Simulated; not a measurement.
# triplet OF2 at 6 levels

Aim: a comparison of 6 runs (UHF/STO-3G, U-r2SCAN0/cc-pVTZ, U-revPBE/cc-pVTZ, U-wB97X/cc-pVTZ, UMP2/cc-pVTZ, UCCSD(T)/cc-pVTZ) of triplet OF2. 

The calculation is run with an electronic-structure code.

42 further runs of the same task are left out: 42 set aside as unsound or not needed.

**Experimental background.**

Oxygen difluoride, F₂O: measured properties of the free molecule

Oxygen difluoride is a bent molecule of C₂ᵥ symmetry, in which two equal single bonds join the fluorine atoms to a central oxygen that keeps two lone pairs. All values here are for the gas and come from reference works.

Microwave spectroscopy gives an equilibrium O–F distance of 1.4053 Å and an equilibrium F–O–F angle of 103.07° [6]. Another compilation lists 1.42 Å [5], an older value that is too long by about 0.015 Å. The angle hardly changes between compilations: 103.1° for the effective r₀ structure [4] and 103.2° [5].

Because the two fluorine atoms lie close to the axis of least inertia, the molecule is a near-prolate asymmetric top. Its rotational constants in the ground vibrational level are A₀ = 1.961 cm⁻¹, B₀ = 0.363 cm⁻¹ and C₀ = 0.306 cm⁻¹ [4].

Although the bonds are polar, the total dipole moment is small, listed as 0.297 D [7] and 0.30 D [8]. A further entry of 0.2 D [5] is old and coarse, and is too low.

The bonds are weak, and the molecule lies slightly above its elements in enthalpy. The formation enthalpy of the ideal gas at 0 K is 6.40 ± 0.38 kcal/mol [3]. The standard enthalpy of formation is given as 24.7 kJ/mol [1], or about 5.9 kcal/mol; an older compiled value at 298.15 K is 5.5 kcal/mol [2], which is somewhat low. The step from 6.40 to 5.9 kcal/mol is about what the heat contents of the molecule and its elements require between 0 K and room temperature. Zero-point energy matters here: it raises the 0 K formation enthalpy by roughly 0.7 kcal/mol over the static reaction energy, which is more than the quoted uncertainty.

Sources

[1] a printed reference work, on thermochemical data of elements and inorganic compounds
[2] a printed reference work, on heats and free energies of formation, inorganic compounds
[3] a printed reference work, on enthalpies of formation of small gas molecules
[4] a printed reference work, on rotational constants and geometry of small molecules
[5] a printed reference work, on dipole moments and bond data of small molecules
[6] a printed reference work, on gas-phase molecular structures of inorganic molecules
[7] a printed reference work, on dielectric and surface properties of inorganic substances
[8] a printed reference work, on bond lengths and dipole moments of small molecules

The runs below aren't set against these values.

**1. The molecule**

OF2: 3 atoms, total charge 0, spin state triplet. SMILES of the parent species: `FOF`. The shape is that of a PBE0-D4/def2-TZVP optimisation. That shape belongs to the parent species and isn't relaxed for this state.

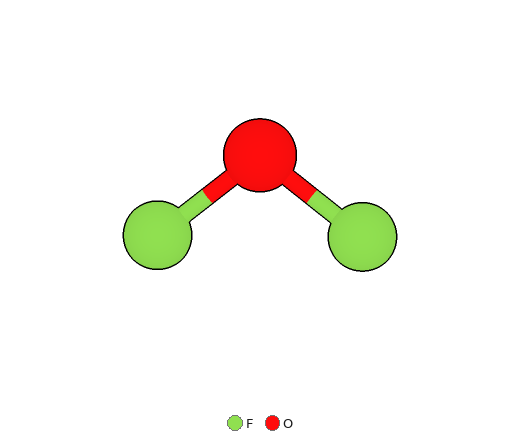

Viewed from a chosen angle; fluorine green, oxygen red.

**2. The energy at UHF/STO-3G (run 1)**

input.yaml

```yaml
crystal:
  periodic: [false, false, false]
  atoms:
    - {symbol: F, position_ang: [0.953290, -0.339960, 0.488270]}
    - {symbol: O, position_ang: [0.000520, 0.563910, 0.062040]}
    - {symbol: F, position_ang: [-0.953810, -0.223960, -0.550310]}
basis:
  gaussian:
    orbitals: STO-3G
magnetization:
  spin_polarized: true
  initial_magnetization: 2
hamiltonian:
  xc: hf
accuracy: high
output: {orbitals: {seedname: orbitals}}
```

Launch:

```bash
$ dft run input.yaml --threads 1 --pin off --max-ram 3480MiB --events-out events.jsonl --progress --plain --runs-dir runs
```

Log:

```text
Warning: RAYON_NUM_THREADS=1 ignored (pool sized by the plan → 1); use --threads N
Functional definition: HF
  name "HF"
  exchange = exact_x
  correlation = 0
250 factors; integrals over basis functions are off by at most 4.6e-8 eV
mean field evaluation 1: about -7333.7683 eV, gradient 1.4e1 eV
mean field evaluation 2: about -7334.1379 eV, gradient 1.4e1 eV
mean field evaluation 4: about -7335.8588 eV, gradient 3.1e0 eV
mean field evaluation 8: about -7336.3324 eV, gradient 5.0e-2 eV
mean field evaluation 16: about -7336.3253 eV, gradient 3.1e-3 eV
mean field evaluation 32: about -7336.5864 eV, gradient 3.3e-8 eV
mean field evaluation 64: about -7335.5698 eV, gradient 5.6e0 eV
mean field evaluation 96: about -7334.5166 eV, gradient 6.5e0 eV
mean field evaluation 128: about -7335.3783 eV, gradient 6.9e-1 eV
mean field evaluation 160: about -7315.1683 eV, gradient 1.3e1 eV
mean field evaluation 192: about -7333.6476 eV, gradient 7.3e0 eV
mean field evaluation 224: about -7336.3253 eV, gradient 2.4e-3 eV
mean field -7336.58666029 eV, -269.6145868485 hartree, gradient 2.6e-8 eV, S^2 2.096711; 6 other end points of the search recorded, 0 dependent functions left out
reference -7336.58666029 eV, -269.6145868485 hartree; 14, 12 occupied and 1, 3 virtual orbitals, 250 factors
Total energy: -7336.58666029 eV, -269.6145868485 hartree
```

Run time: 0.22 s. Hardware: 1 thread of Arm Neoverse V2, shared host.

**3. A single-point energy at U-r2SCAN0/cc-pVTZ (run 2)**

molecule.yaml

```yaml
crystal:
  periodic: [false, false, false]
  atoms:
    - {symbol: F, position_ang: [0.953290, -0.339960, 0.488270]}
    - {symbol: O, position_ang: [0.000520, 0.563910, 0.062040]}
    - {symbol: F, position_ang: [-0.953810, -0.223960, -0.550310]}
basis:
  gaussian:
    orbitals: cc-pVTZ
magnetization:
  spin_polarized: true
  initial_magnetization: 2
hamiltonian:
  xc: {name: r2SCAN0}
accuracy: high
output:
  orbitals: {seedname: orbitals}
```

Launch:

```bash
$ dft run molecule.yaml --threads 1 --pin off --max-ram 3480MiB --events-out events.jsonl --progress --plain --runs-dir runs
```

Log:

```text
Warning: RAYON_NUM_THREADS=1 ignored (pool sized by the plan → 1); use --threads N
Functional definition: r2SCAN0
  name "r2SCAN0"
  parameter a = 0.25
  parameter k0 = 0.174
  parameter k1 = 0.065
  parameter a1 = 4.9479
  exchange = (1 - a)*r2scan_x(k0 = k0, k1 = k1, a1 = a1) + a*exact_x
  correlation = r2scan_c
1473 factors; integrals over basis functions are off by at most 2.8e-9 eV
mean field evaluation 1: about -7467.5970 eV, gradient 2.1e1 eV
mean field evaluation 2: about -7465.0031 eV, gradient 3.6e1 eV
mean field evaluation 4: about -7468.7400 eV, gradient 1.1e0 eV
mean field evaluation 8: about -7468.9234 eV, gradient 1.7e-1 eV
mean field evaluation 16: about -7468.9237 eV, gradient 1.1e-3 eV
mean field evaluation 32: about -7468.9237 eV, gradient 2.3e-7 eV
mean field -7468.92367929 eV, -274.4778825955 hartree, gradient 3.5e-8 eV, S^2 2.017748; 2 other end points of the search recorded, 0 dependent functions left out
reference -7468.92367955 eV, -274.4778826052 hartree; 14, 12 occupied and 76, 78 virtual orbitals, 1473 factors
Total energy: -7468.92367955 eV, -274.4778826052 hartree
```

It took 15 s on 1 thread of Arm Neoverse V2, shared host; peak memory 0.33 GiB.

Runs 3 to 4 aren't shown in full; the table further down has their settings and results.

**4. A single-point energy at UMP2/cc-pVTZ (run 5)**

in.yaml

```yaml
crystal:
  periodic: [false, false, false]
  atoms:
    - {symbol: F, position_ang: [0.953290, -0.339960, 0.488270]}
    - {symbol: O, position_ang: [0.000520, 0.563910, 0.062040]}
    - {symbol: F, position_ang: [-0.953810, -0.223960, -0.550310]}
basis:
  gaussian: {orbitals: cc-pVTZ}
magnetization: {spin_polarized: true, initial_magnetization: 2}
correlation: {method: mp2, frozen_orbitals: {F: 1, O: 1}}
accuracy: high
```

Launch:

```bash
$ dft run in.yaml --threads 1 --pin off --max-ram 3480MiB --events-out events.jsonl --progress --plain --runs-dir runs
```

Log, shortened:

```text
Warning: RAYON_NUM_THREADS=1 ignored (pool sized by the plan → 1); use --threads N
Functional definition: HF
  name "HF"
[...]
1473 factors; integrals over basis functions are off by at most 2.8e-9 eV
[...]
mean field -7440.78718500 eV, -273.4438855019 hartree, gradient 2.7e-8 eV, S^2 2.127498; 10 other end points of the search recorded, 0 dependent functions left out
3 core orbitals not correlated: weight in the atoms' cores, before any rotation towards them, 1.000 or more for the frozen orbitals, at most 0.000 for the correlated occupied ones
reference -7440.78718500 eV, -273.4438855019 hartree; 11, 9 occupied and 76, 78 virtual orbitals, 1473 factors
second order -18.99618508 eV of doubles, -0.00000000 eV of singles
Total energy: -7459.78337008 eV, -274.1419824276 hartree
```

Wall time 8.7 s (1 thread of Arm Neoverse V2, shared host); peak memory 0.22 GiB.

**5. A single-point energy at UCCSD(T)/cc-pVTZ (run 6)**

job.yaml

```yaml
crystal:
  periodic: [false, false, false]
  atoms:
    - symbol: F
      position_ang: [0.953290, -0.339960, 0.488270]
    - symbol: O
      position_ang: [0.000520, 0.563910, 0.062040]
    - symbol: F
      position_ang: [-0.953810, -0.223960, -0.550310]
basis:
  gaussian: {orbitals: cc-pVTZ}
magnetization: {spin_polarized: true, initial_magnetization: 2}
correlation: {method: ccsd_t, frozen_orbitals: {F: 1, O: 1}}
accuracy: high
scf: {omitted_lower_state_checks: [cluster_reference, increment]}
```

Launch:

```bash
$ dft run job.yaml --threads 1 --pin off --max-ram 3480MiB --events-out events.jsonl --progress --plain --runs-dir runs
```

Log, shortened:

```text
Warning: RAYON_NUM_THREADS=1 ignored (pool sized by the plan → 1); use --threads N
Functional definition: HF
  name "HF"
[...]
1473 factors; integrals over basis functions are off by at most 2.8e-9 eV
[...]
mean field -7440.78718500 eV, -273.4438855019 hartree, gradient 2.7e-8 eV, S^2 2.127498; 10 other end points of the search recorded, 0 dependent functions left out
3 core orbitals not correlated: weight in the atoms' cores, before any rotation towards them, 1.000 or more for the frozen orbitals, at most 0.000 for the correlated occupied ones
reference -7440.78718500 eV, -273.4438855019 hartree; 11, 9 occupied and 76, 78 virtual orbitals, 1473 factors
second order -18.99618508 eV of doubles, -0.00000000 eV of singles
cycle   1  -18.79782647 eV  change    2.0e-1 eV  update   1.2e-1
[...]
cycle  36  -19.86810132 eV  change   6.9e-10 eV  update  4.4e-10
perturbative correction -0.81269129 eV, -0.0298658539 hartree
Total energy: -7461.46797761 eV, -274.2038906124 hartree
Checks for a lower state left out: cluster_reference, increment
```

Wall time 38 s (1 thread of Arm Neoverse V2, shared host); peak memory 0.81 GiB.

**6. All runs side by side**

```
run              level  frozen core orbitals  energy (Eh)  HOMO energy (eV)   ⟨S²⟩  wall time
  1         UHF/STO-3G                     –  -269.614587             -5.84  2.097     0.22 s
  2  U-r2SCAN0/cc-pVTZ                     –  -274.477883             -6.51  2.018       15 s
  3   U-revPBE/cc-pVTZ                     –  -274.575158             -3.64  2.004      6.6 s
  4    U-wB97X/cc-pVTZ                     –  -274.567521             -8.39  2.010       47 s
  5       UMP2/cc-pVTZ                     3  -274.141982                 –  2.127      8.7 s
  6   UCCSD(T)/cc-pVTZ                     3  -274.203891                 –  2.127       38 s
```

**7. What came out**

```
                                          quantity          value
                               run 6: total energy  -274.20389 Eh
run 6: correlation energy (3 core orbitals frozen)     -760.0 mEh
                             run 6: (T) correction     -29.87 mEh
          run 6: ⟨S²⟩ of the reference determinant          2.127
                              run 6: T1 diagnostic          0.069
```

**Reading.** Totals of different functionals can't be ranked against each other. In run 1 the basis is minimal, so the values are rough. Spin contamination of the reference: run 5 ⟨S²⟩ = 2.13, run 6 ⟨S²⟩ = 2.13. All runs together took 1.9 min, the longest 47 s.
